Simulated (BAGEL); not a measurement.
# GaCl (SMILES [Cl][Ga]) at RI-MP2/cc-pVTZ (density fitting with cc-pvqz-jkfit)

Aim: the energy change on altering one bond length of GaCl at RI-MP2/cc-pVTZ (density fitting with cc-pvqz-jkfit), from 2 runs. 

The calculation is run with BAGEL 1.2.2.

10 further runs of the same task are left out: 7 that didn't finish, 3 set aside as unsound or not needed.

**What is known from experiment.**

Q: How long is the bond?
A: Electronic spectroscopy of the gaseous diatomic gives an equilibrium length r_e of 2.2017 Å for ⁶⁹Ga³⁵Cl in its ¹Σ ground state, as compiled in a reference work [1].

Q: What is the vibrational frequency?
A: The compiled harmonic wavenumber ω_e is 365.3 cm⁻¹ for the same isotopologue and state, also from electronic spectroscopy [1]. It is the harmonic constant, not the observed fundamental.

Q: How strong is the bond?
A: The compiled dissociation energy D₀ of ⁶⁹Ga³⁵Cl is 475 kJ/mol [1]. An older compilation gives 4.9 eV [2], which is the same within rounding. A well depth calculated without spin-orbit coupling should lie above D₀ by roughly 12 kJ/mol, about 2 from zero-point energy and 10 from the spin-orbit lowering of the separated atoms.

Q: Where does the molecule absorb in the ultraviolet?
A: Molecular absorption spectrometry of the gas uses a band at 248.2 nm [2].

Q: What are the nuclear quadrupole couplings?
A: For gallium, a compiled microwave value of e²Qq is −84.7 MHz [3]; a second compilation lists the same magnitude, without the sign, for ⁶⁹Ga [4]. It is an old value and outdated: later work gives a larger magnitude, roughly 92 MHz. For chlorine, the compiled microwave value is −20 MHz [3], also old and doubtful, since later work gives a smaller magnitude.

Sources

[1] a printed reference work, on Group 13 diatomic hydrides and halides
[2] a printed reference work, on molecular absorption spectrometry of diatomic metal halides
[3] a printed reference work, on nuclear quadrupole coupling in group III compounds
[4] a printed reference work, on nuclear quadrupole resonance data for metal compounds

The runs below aren't set against these values.

## Step 1: The system as given

GaCl: 2 atoms, total charge 0, spin state singlet. SMILES: `[Cl][Ga]`. Geometry: relaxed at PBE0-D4/def2-TZVP.

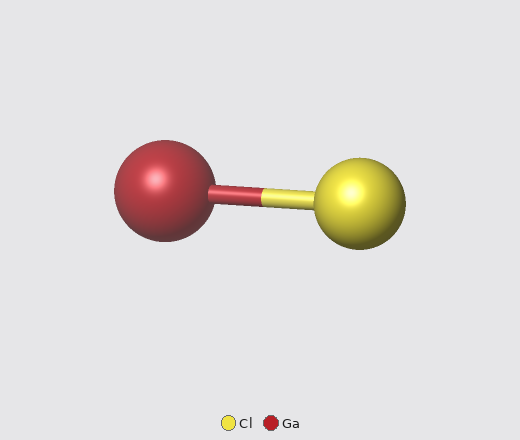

Viewed from a chosen angle; chlorine yellow, gallium red.

## Step 2: The energy at RI-MP2/cc-pVTZ (density fitting with cc-pvqz-jkfit)

mp2.json reads:

```json
{ "bagel" : [

{
  "title" : "molecule",
  "basis" : "cc-pvtz.json",
  "df_basis" : "cc-pvqz-jkfit",
  "angstrom" : true,
  "geometry" : [
    { "atom" : "Cl", "xyz" : [    0.000000,    0.000000,   -0.023560 ] },
    { "atom" : "Ga", "xyz" : [    0.000000,    0.000000,    2.192160 ] }
  ]
},
{
  "title" : "hf"
},
{
  "title" : "mp2",
  "ncore" : 14
}

]}
```

The basis set cc-pVTZ is read from a file made from the Basis Set Exchange's data (not shown).

Run with:

```sh
$ BAGEL_NUM_THREADS=1 BAGEL mp2.json > mp2.out
```

Standard output:

```text
* using 1 threads per process

  ===============================================================
  ===============================================================

  *** Geometry ***

  { "atom" : "Cl", "xyz" : [      0.000000,      0.000000,     -0.044522 ] },
  { "atom" : "Ga", "xyz" : [      0.000000,      0.000000,      4.142582 ] },

  Number of auxiliary basis functions:      366

  Since a DF basis is specified, we compute 2- and 3-index integrals:
    o Being stored without compression. Storage requirement is 0.017 GB

  Number of basis functions:       77
  Number of electrons      :       48

    * METHOD: MOLECULE                             0.14

  *** RHF ***

  === Nuclear Repulsion ===
   125.8626496232

      * DIIS with orbital gradients will be used.

  === RHF iteration (cc-pvtz.json) ===
      0      -2382.82960837          0.00968833           0.05
      1      -2382.87103641          0.00441357           0.04
      2      -2382.87938531          0.00071844           0.04
      3      -2382.87986637          0.00017306           0.04
      4      -2382.87989263          0.00007560           0.04
      5      -2382.87989690          0.00002061           0.04
      6      -2382.87989724          0.00000397           0.04
      7      -2382.87989725          0.00000120           0.04
      8      -2382.87989725          0.00000030           0.04
      9      -2382.87989725          0.00000006           0.04
     10      -2382.87989725          0.00000003           0.04
     11      -2382.87989725          0.00000001           0.04
    * SCF iteration converged.

    * Permanent dipole moment:
           (   -0.000000,     0.000000,    -0.939448) a.u.

    * METHOD: HF                                   0.69

  *** RHF ***

  === Nuclear Repulsion ===
   125.8626496232

      * DIIS with orbital gradients will be used.

  === RHF iteration (cc-pvtz.json) ===
      0      -2382.87989725          0.00000000           0.04
    * SCF iteration converged.

    * Permanent dipole moment:
           (   -0.000000,     0.000000,    -0.939447) a.u.

  === DF-MP2 calculation ===

    * freezing 14 orbitals
    * 3-index integral transformation done
    * assembly done

      MP2 correlation energy:   -0.3106181131      0.02

      MP2 total energy:       -2383.1905153658

    * METHOD: MP2                                  0.11

  ===============================================================
```

Run time: 1.1 s. Hardware: 1 thread of Arm Neoverse V2, shared host; peak memory 0.088 GiB.

## Step 3: The distorted shape, same level

calc.json reads:

```json
{ "bagel": [

{
  "title": "molecule",
  "basis": "cc-pvtz.json",
  "df_basis": "cc-pvqz-jkfit",
  "angstrom": "true",
  "geometry": [
    { "atom": "Cl", "xyz": [    0.000000,    0.000000,   -1.796140 ] },
    { "atom": "Ga", "xyz": [    0.000000,    0.000000,    2.192160 ] }
  ]
},
{ "title": "hf" },
{ "title": "mp2", "ncore": 14 }

]}
```

The basis set cc-pVTZ is read from a file made from the Basis Set Exchange's data (not shown).

Run with:

```sh
$ BAGEL_NUM_THREADS=1 BAGEL calc.json > calc.out
```

Standard output:

```text
* using 1 threads per process

  ===============================================================
  ===============================================================

  *** Geometry ***

  { "atom" : "Cl", "xyz" : [      0.000000,      0.000000,     -3.394213 ] },
  { "atom" : "Ga", "xyz" : [      0.000000,      0.000000,      4.142582 ] },

  Number of auxiliary basis functions:      366

  Since a DF basis is specified, we compute 2- and 3-index integrals:
    o Being stored without compression. Storage requirement is 0.017 GB

  Number of basis functions:       77
  Number of electrons      :       48

    * METHOD: MOLECULE                             0.13

  *** RHF ***

  === Nuclear Repulsion ===
    69.9236241063

      * DIIS with orbital gradients will be used.

  === RHF iteration (cc-pvtz.json) ===
      0      -2382.70078028          0.00887769           0.05
      1      -2382.75970876          0.00410786           0.04
      2      -2382.77101670          0.00055591           0.04
      3      -2382.77138846          0.00016581           0.04
      4      -2382.77143236          0.00006506           0.04
      5      -2382.77143853          0.00002805           0.04
      6      -2382.77144026          0.00000617           0.04
      7      -2382.77144032          0.00000194           0.04
      8      -2382.77144033          0.00000052           0.04
      9      -2382.77144033          0.00000012           0.04
     10      -2382.77144033          0.00000004           0.04
     11      -2382.77144033          0.00000002           0.04
     12      -2382.77144033          0.00000001           0.04
    * SCF iteration converged.

    * Permanent dipole moment:
           (    0.000000,     0.000000,    -6.070942) a.u.

    * METHOD: HF                                   0.69

  *** RHF ***

  === Nuclear Repulsion ===
    69.9236241063

      * DIIS with orbital gradients will be used.

  === RHF iteration (cc-pvtz.json) ===
      0      -2382.77144033          0.00000000           0.04
    * SCF iteration converged.

    * Permanent dipole moment:
           (    0.000000,     0.000000,    -6.070941) a.u.

  === DF-MP2 calculation ===

    * freezing 14 orbitals
    * 3-index integral transformation done
    * assembly done

      MP2 correlation energy:   -0.2948717209      0.01

      MP2 total energy:       -2383.0663120488

    * METHOD: MP2                                  0.10

  ===============================================================
```

Wall time 1.1 s (1 thread of Arm Neoverse V2, shared host); peak memory 0.14 GiB.

## Step 4: Results

At RI-MP2/cc-pVTZ (density fitting with cc-pvqz-jkfit), 14 core orbitals frozen:

| quantity | value |
| --- | --- |
| first shape: total energy | -2383.19052 Eh |
| first shape: correlation energy (14 core orbitals frozen) | -310.6 mEh |
| distorted shape: total energy | -2383.06631 Eh |
| distorted shape: correlation energy (14 core orbitals frozen) | -294.9 mEh |
| energy change with the Cl1–Ga2 bond stretched from 2.216 to 3.988 Å | 3.380 eV |

With the Cl1–Ga2 bond stretched from 2.216 to 3.988 Å the energy rises by 3.38 eV (326 kJ/mol). The first shape isn't relaxed at this level, so the change isn't measured from a minimum.
